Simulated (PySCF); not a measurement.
# CAM-B3LYP/def2-TZVPPD (core potential) run of InCl (SMILES [Cl][In])

Aim: the vertical singlet–triplet gap of InCl at CAM-B3LYP/def2-TZVPPD (core potential), from 2 runs. Input form: a Python script.

The calculation is run with PySCF 2.14.0.

3 further runs of the same task are left out: 1 that didn't finish, 2 set aside as unsound or not needed.

**Experimental background.**

These values, all taken from reference works, describe free InCl in the gas phase, not solid indium(I) chloride. In the ¹Σ ground state the bond length is 2.4012 Å [4]. Microwave spectroscopy gives Bₑ = 0.1090580 cm⁻¹ for ¹¹⁵In³⁵Cl in the X ¹Σ⁺ state [3], which corresponds to the same bond length. The harmonic wavenumber ωₑ of that state, from electronic band spectra, is 317.4 cm⁻¹ [3], to be compared with a computed harmonic value. In the excited A ³Π₀⁺ state the bond is shorter and stiffer: band spectra give rₑ = 2.333 Å, Bₑ = 0.1155 cm⁻¹ and ωₑ = 340.3 cm⁻¹ [3].

The dissociation energy D₀ of ¹¹⁵In³⁵Cl is given as 428 kJ/mol [1] and, from thermochemical data with spectroscopic evidence, as 4.44 eV [3], which is the same energy in other units. Another compilation gives 435 kJ/mol for the bond strength [2]. The difference of 7 kJ/mol is smaller than the effect of spin-orbit coupling, which lowers the separated atoms, chiefly indium, more than the molecule. A calculation that omits it overestimates the dissociation energy by roughly 20 kJ/mol (0.2 eV), before any other error.

The first ionisation energy is listed as 9.51 eV, a value that its source marks as less certain [6], while photoelectron spectroscopy gives a vertical value of 9.75 eV [3]. The latter is the one to set beside an energy difference computed at the geometry of the neutral molecule. In the ultraviolet, molecular absorption spectrometry uses a wavelength of 267.2 nm [5].

Microwave spectroscopy gives nuclear quadrupole coupling constants e²Qq of −657 MHz at indium and −13.7 MHz at chlorine [7]. A second compilation lists 657.48 MHz for ¹¹⁵In [8], which matches the microwave result in magnitude but not in sign, and is best read as a magnitude. The chlorine coupling is far weaker than in a free chlorine atom, as expected for a strongly ionic bond.

Sources

[1] a printed reference work, on Group 13 diatomic hydrides and halides
[2] a printed reference work, on melting points, boiling points and bond dissociation energies
[3] a printed reference work, on spectroscopic constants of diatomic indium halides
[4] a printed reference work, on bond properties of heteronuclear diatomic molecules
[5] a printed reference work, on molecular absorption spectrometry of diatomic metal halides
[6] a printed reference work, on gas-phase ionization energies and ion thermochemistry of chlorine compounds
[7] a printed reference work, on nuclear quadrupole coupling in group III compounds
[8] a printed reference work, on nuclear quadrupole resonance data for metal compounds

This is context; the session makes no direct comparison.

## (1) The structure to begin with

InCl has 2 atoms, charge 0, and is taken as a singlet. SMILES: `[Cl][In]`. Geometry: relaxed at PBE0-D4/def2-TZVP.

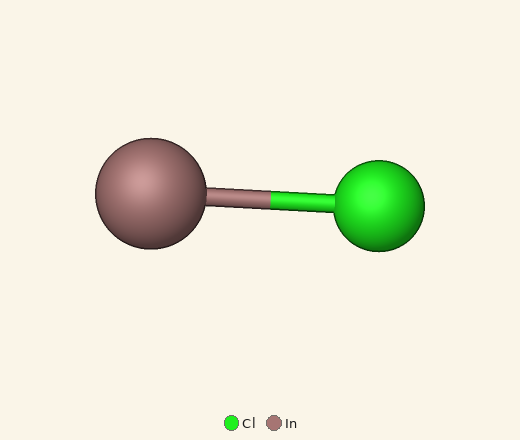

The structure, seen from a chosen angle (chlorine green, indium brown).

## (2) The energy at CAM-B3LYP/def2-TZVPPD (core potential)

input.py

```python
# InCl
from pyscf import gto, dft

system = gto.M(
    atom='''
Cl     0.000000     0.000000    -0.026324
In     0.000000     0.000000     4.534568
''',
    verbose=3,
    ecp={'In': 'def2-svp'},
    charge=0,
    unit='bohr',
    basis='def2-tzvppd',
    spin=0,
    max_memory=1860,
)

myscf = dft.RKS(system, xc='cam-b3lyp')
myscf.conv_tol = 1e-10
myscf.grids.level = 5
myscf.kernel()
if not myscf.converged:
    myscf = myscf.newton().run(myscf.mo_coeff, myscf.mo_occ)

energy = myscf.e_tot
print('E = %.10f Eh' % energy)
```

Run with:

```bash
$ OMP_NUM_THREADS=1 python input.py
```

The program printed:

```text
converged SCF energy = -650.425159055327
E = -650.4251590553 Eh
```

Run time: 17 s. Hardware: 1 thread of Arm Neoverse V2, shared host; peak memory 0.53 GiB.

## (3) The triplet at the same level

job.py

```python
from pyscf import gto, dft

system = gto.Mole()
system.atom = '''
Cl     0.000000     0.000000    -0.026324
In     0.000000     0.000000     4.534568
'''
system.verbose = 3
system.spin = 2
system.basis = 'def2-tzvppd'
system.charge = 0
system.ecp = {'In': 'def2-svp'}
system.unit = 'bohr'
system.max_memory = 1860
system.build()

mf = dft.UKS(system)
mf.xc = 'cam-b3lyp'
mf.conv_tol = 1e-10
mf.grids.level = 5
mf.kernel()
if not mf.converged:
    mf = mf.newton().run(mf.mo_coeff, mf.mo_occ)

e_final = mf.e_tot
print('E(%s) = %.9f' % ('CAM-B3LYP', e_final))
```

Run with:

```bash
$ OMP_NUM_THREADS=1 python job.py
```

The program printed:

```text
WARN: HOMO -0.435647365493172 >= LUMO -0.65458944544683

WARN: HOMO -0.0219441753266215 >= LUMO -0.113614170462018

WARN: HOMO -0.146635645944906 >= LUMO -0.233914271111971

converged SCF energy = -650.29347393115  <S^2> = 2.0067201  2S+1 = 3.0044767
E(CAM-B3LYP) = -650.293473931
```

Run time: 29 s. Hardware: 1 thread of Arm Neoverse V2, shared host; peak memory 0.54 GiB.

## (4) What came out

At CAM-B3LYP/def2-TZVPPD (core potential):

| quantity | value |
| --- | --- |
| singlet: total energy | -650.42516 Eh |
| singlet: dipole moment | 3.66 D |
| singlet: HOMO energy | -8.54 eV |
| singlet: LUMO energy | -1.05 eV |
| singlet: HOMO–LUMO gap | 7.49 eV |
| triplet: total energy | -650.29347 Eh |
| triplet: dipole moment | 2.38 D |
| triplet: HOMO energy (highest over α and β) | -5.17 eV |
| triplet: LUMO energy (lowest over α and β) | -4.71 eV |
| triplet: ⟨S²⟩ | 2.007 |
| vertical energy of the triplet above the singlet | 3.583 eV |

What this shows: At this shape the triplet lies 3.58 eV (346 kJ/mol) above the singlet.
